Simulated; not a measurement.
# CH6Si (methylsilane): levels of theory compared

Wanted: a comparison of 6 runs (B3LYP/STO-3G, CAM-B3LYP/STO-3G, UPBE/STO-3G, CCSD/STO-3G, CCSD(T)/STO-3G, FCI/STO-3G) of CH6Si (methylsilane). 

The calculation is run with an electronic-structure code.

47 further runs of the same task are left out: 1 that didn't finish, 46 set aside as unsound or not needed.

**Experimental background.**

Methylsilane is a symmetric rotor whose threefold axis runs along the C–Si bond. A compilation of rotational spectroscopy gives the rotational constant B, perpendicular to that axis, as 10968.96 MHz [5]. The compiled C–Si bond length is 1.867 Å [4], and the compiled electric dipole moment of the gas-phase molecule is 0.735 D [1].

The gas-phase heat of formation from the elements is listed as −8.0 kcal/mol, a compiled experimental value [3]. For breaking one Si–H bond to give CH₃SiH₂ and H, a reference work lists an enthalpy of 374.9 kJ/mol at 298 K [6]; this is an older value, and later work puts it higher. Zero-point energy, only partly offset by thermal terms, places this enthalpy roughly 20 kJ/mol below the static bond energy.

Fragmentation on ionization was studied in the gas phase by electron impact with the retarding potential difference method. The compiled appearance energies are 11.45 ± 0.05 eV for CH₄Si⁺, formed with loss of H₂, 11.80 ± 0.05 eV for CH₅Si⁺, formed with loss of H, and 14.05 ± 0.05 eV for CH₃Si⁺, formed with loss of H₂ and H [2]. Among these three channels, loss of H₂ thus opens first, 0.35 eV below loss of a hydrogen atom. These energies are onsets of ion formation, not adiabatic reaction energies.

Sources

[1] a printed reference work, on gas-phase electric dipole moments of small molecules
[2] a printed reference work, on ionization and appearance potentials of silicon compounds
[3] a printed reference work, on calculated and experimental heats of formation of molecules
[4] a printed reference work, on pi bonding and geometry of small molecules
[5] a printed reference work, on rotational energy levels of symmetric rotor molecules
[6] a printed reference work, on bond dissociation energies of polyatomic molecules

This is context; the session makes no direct comparison.

## Step 1: The molecule

The species is CH6Si (8 atoms), meant as a singlet with charge 0. SMILES: `C[SiH3]`. The H5–C1 distance was set to 2.731 Å, away from the relaxed value. At this shape a bond of the SMILES string is far longer than usual.

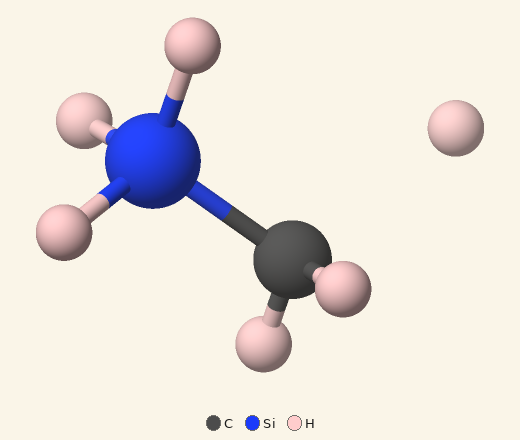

Viewed from a chosen angle; carbon dark grey, silicon blue, hydrogen pink.

## Step 2: A single-point energy at B3LYP/STO-3G (run 1)

File molecule.yaml:

```yaml
crystal:
  periodic: [false, false, false]
  atoms:
    - symbol: C
      position_ang: [-0.583652, -1.321736, -0.649959]
    - symbol: Si
      position_ang: [-0.239732, -1.776026, 1.131841]
    - symbol: H
      position_ang: [-1.642622, -1.448966, -0.885239]
    - symbol: H
      position_ang: [-0.006682, -1.952896, -1.329459]
    - symbol: H
      position_ang: [0.086600, 1.280720, -1.133860]
    - symbol: H
      position_ang: [-1.027112, -0.915256, 2.055731]
    - symbol: H
      position_ang: [1.203408, -1.601486, 1.450211]
    - symbol: H
      position_ang: [-0.605262, -3.194686, 1.393121]
basis:
  gaussian: {orbitals: STO-3G}
hamiltonian: {xc: {name: B3LYP}}
accuracy: high
```

Run with:

```bash
dft run molecule.yaml --threads 1 --pin off --max-ram 3480MiB --events-out events.jsonl --progress --plain --runs-dir runs
```

The program printed:

```text
Warning: RAYON_NUM_THREADS=1 ignored (pool sized by the plan → 1); use --threads N
Functional definition: B3LYP
  name "B3LYP"
  parameter a0 = 0.2
  parameter ax = 0.72
  parameter ac = 0.81
  exchange = (1 - a0 - ax)*slater_x + ax*b88_x + a0*exact_x
  correlation = (1 - ac)*vwn_rpa_c + ac*lyp_c
357 factors; integrals over basis functions are off by at most 9.4e-9 eV
mean field evaluation 1: about -8898.1054 eV, gradient 2.3e1 eV
mean field evaluation 2: about -8887.3778 eV, gradient 3.8e1 eV
mean field evaluation 4: about -8899.4045 eV, gradient 2.0e1 eV
mean field evaluation 8: about -8901.1060 eV, gradient 9.5e-1 eV
mean field evaluation 16: about -8901.0352 eV, gradient 3.0e-4 eV
mean field -8901.03515509 eV, -327.1070086111 hartree, gradient 3.7e-8 eV, S^2 0.000000; 0 other end points of the search recorded, 0 dependent functions left out
reference -8901.03518694 eV, -327.1070097816 hartree; 13, 13 occupied and 7, 7 virtual orbitals, 357 factors
Total energy: -8901.03518694 eV, -327.1070097816 hartree
```

Run time: 1.2 s. Hardware: 1 thread of Arm Neoverse V2, shared host; peak memory 0.1 GiB.

## Step 3: A single-point energy at CAM-B3LYP/STO-3G (run 2)

File in.yaml:

```yaml
crystal:
  periodic: [false, false, false]
  atoms:
    - {symbol: C, position_ang: [-0.583652, -1.321736, -0.649959]}
    - {symbol: Si, position_ang: [-0.239732, -1.776026, 1.131841]}
    - {symbol: H, position_ang: [-1.642622, -1.448966, -0.885239]}
    - {symbol: H, position_ang: [-0.006682, -1.952896, -1.329459]}
    - {symbol: H, position_ang: [0.086600, 1.280720, -1.133860]}
    - {symbol: H, position_ang: [-1.027112, -0.915256, 2.055731]}
    - {symbol: H, position_ang: [1.203408, -1.601486, 1.450211]}
    - {symbol: H, position_ang: [-0.605262, -3.194686, 1.393121]}
basis:
  gaussian: {orbitals: STO-3G}
hamiltonian: {xc: {name: CAM-B3LYP}}
accuracy: high
```

Run with:

```bash
dft run in.yaml --threads 1 --pin off --max-ram 3480MiB --events-out events.jsonl --progress --plain --runs-dir runs
```

The program printed:

```text
Warning: RAYON_NUM_THREADS=1 ignored (pool sized by the plan → 1); use --threads N
Functional definition: CAM-B3LYP
  name "CAM-B3LYP"
  parameter alpha = 0.19
  parameter beta = 0.46
  parameter omega = 0.33/bohr
  parameter ac = 0.81
  exchange = (1 - alpha - beta)*b88_x + beta*b88_x_sr(omega) + alpha*exact_x + beta*exact_x_lr(omega)
  correlation = (1 - ac)*vwn5_c + ac*lyp_c
357 factors; integrals over basis functions are off by at most 9.4e-9 eV
184 factors; integrals over basis functions are off by at most 8.6e-10 eV
mean field evaluation 1: about -8895.1837 eV, gradient 2.4e1 eV
mean field evaluation 2: about -8887.5024 eV, gradient 3.9e1 eV
mean field evaluation 4: about -8898.6616 eV, gradient 4.8e0 eV
mean field evaluation 8: about -8898.7570 eV, gradient 3.2e-1 eV
mean field evaluation 16: about -8898.6807 eV, gradient 4.5e-6 eV
mean field -8898.68070066 eV, -327.0204840068 hartree, gradient 4.9e-8 eV, S^2 0.000000; 0 other end points of the search recorded, 0 dependent functions left out
reference -8898.68071616 eV, -327.0204845765 hartree; 13, 13 occupied and 7, 7 virtual orbitals, 357 factors
Total energy: -8898.68071616 eV, -327.0204845765 hartree
```

Run time: 1.4 s. Hardware: 1 thread of Arm Neoverse V2, shared host; peak memory 0.1 GiB.

Runs 3 to 5 aren't shown in full; the table further down has their settings and results.

## Step 4: The energy at FCI/STO-3G (run 6)

File run.yaml:

```yaml
basis:
  gaussian:
    orbitals: STO-3G
crystal:
  periodic: [false, false, false]
  atoms:
    - {symbol: C, position_ang: [-0.583652, -1.321736, -0.649959]}
    - {symbol: Si, position_ang: [-0.239732, -1.776026, 1.131841]}
    - {symbol: H, position_ang: [-1.642622, -1.448966, -0.885239]}
    - {symbol: H, position_ang: [-0.006682, -1.952896, -1.329459]}
    - {symbol: H, position_ang: [0.086600, 1.280720, -1.133860]}
    - {symbol: H, position_ang: [-1.027112, -0.915256, 2.055731]}
    - {symbol: H, position_ang: [1.203408, -1.601486, 1.450211]}
    - {symbol: H, position_ang: [-0.605262, -3.194686, 1.393121]}
correlation:
  method: fci
  frozen_orbitals: {C: 1, H: 0, Si: 5}
accuracy: high
```

Run with:

```bash
dft run run.yaml --threads 1 --pin off --max-ram 3480MiB --events-out events.jsonl --progress --plain --runs-dir runs
```

The program printed:

```text
Warning: RAYON_NUM_THREADS=1 ignored (pool sized by the plan → 1); use --threads N
Functional definition: HF
  name "HF"
  exchange = exact_x
  correlation = 0
357 factors; integrals over basis functions are off by at most 9.4e-9 eV
mean field evaluation 1: about -8870.3189 eV, gradient 2.2e1 eV
mean field evaluation 2: about -8870.3343 eV, gradient 2.2e1 eV
mean field evaluation 4: about -8874.2231 eV, gradient 4.1e0 eV
mean field evaluation 8: about -8874.2978 eV, gradient 5.4e-2 eV
mean field -8874.29786173 eV, -326.1244312034 hartree, gradient 9.3e-8 eV, S^2 0.000000; 0 other end points of the search recorded, 0 dependent functions left out; unrestricted orbitals would lower it
mean field evaluation 16: about -8878.7961 eV, gradient 6.3e0 eV
unrestricted determinant -8879.60181788 eV, -326.3193479966 hartree, S^2 0.9954
6 core orbitals not correlated: weight in the atoms' cores, before any rotation towards them, 1.000 or more for the frozen orbitals, at most 0.000 for the correlated occupied ones
reference -8874.29786173 eV, -326.1244312034 hartree; 7, 7 occupied and 7, 7 virtual orbitals, 357 factors
state -8882.86667590 eV, -326.4393293159 hartree
Total energy: -8882.86667590 eV, -326.4393293159 hartree
```

Run time: 57 s. Hardware: 1 thread of Arm Neoverse V2, shared host; peak memory 0.93 GiB.

## Step 5: The series

```csv
run,level,frozen core orbitals,energy (Eh),wall time
1,B3LYP/STO-3G,–,-327.107010,1.2 s
2,CAM-B3LYP/STO-3G,–,-327.020485,1.4 s
3,UPBE/STO-3G,–,-326.922751,4.5 s
4,CCSD/STO-3G,6,-326.434898,0.14 s
5,CCSD(T)/STO-3G,6,-326.440625,0.14 s
6,FCI/STO-3G,6,-326.439329,57 s
```

## Step 6: Summary of results

```
                                          quantity          value
                               run 6: total energy  -326.43933 Eh
run 6: correlation energy (6 core orbitals frozen)     -314.9 mEh
```

Against full CI in this basis: CCSD +4.4 mEh; CCSD(T) -1.3 mEh. Totals of different functionals can't be ranked against each other. In runs 4, 5 the log says that unrestricted orbitals would lower the reference, so the values rest on an unstable closed-shell determinant (other closed-shell runs at this shape may share the fault). In runs 1, 2, 3, 4, 5, 6 the basis is minimal, so the values are rough. In runs 1, 2, 4, 5 a closed-shell determinant meets a far-stretched bond, which it describes badly. Spin contamination of the reference: run 3 ⟨S²⟩ = 0.94. Where it is this large, the reference is a mixture of spin states, and values that rest on it are in doubt. All runs together took 65 s, the longest 57 s.
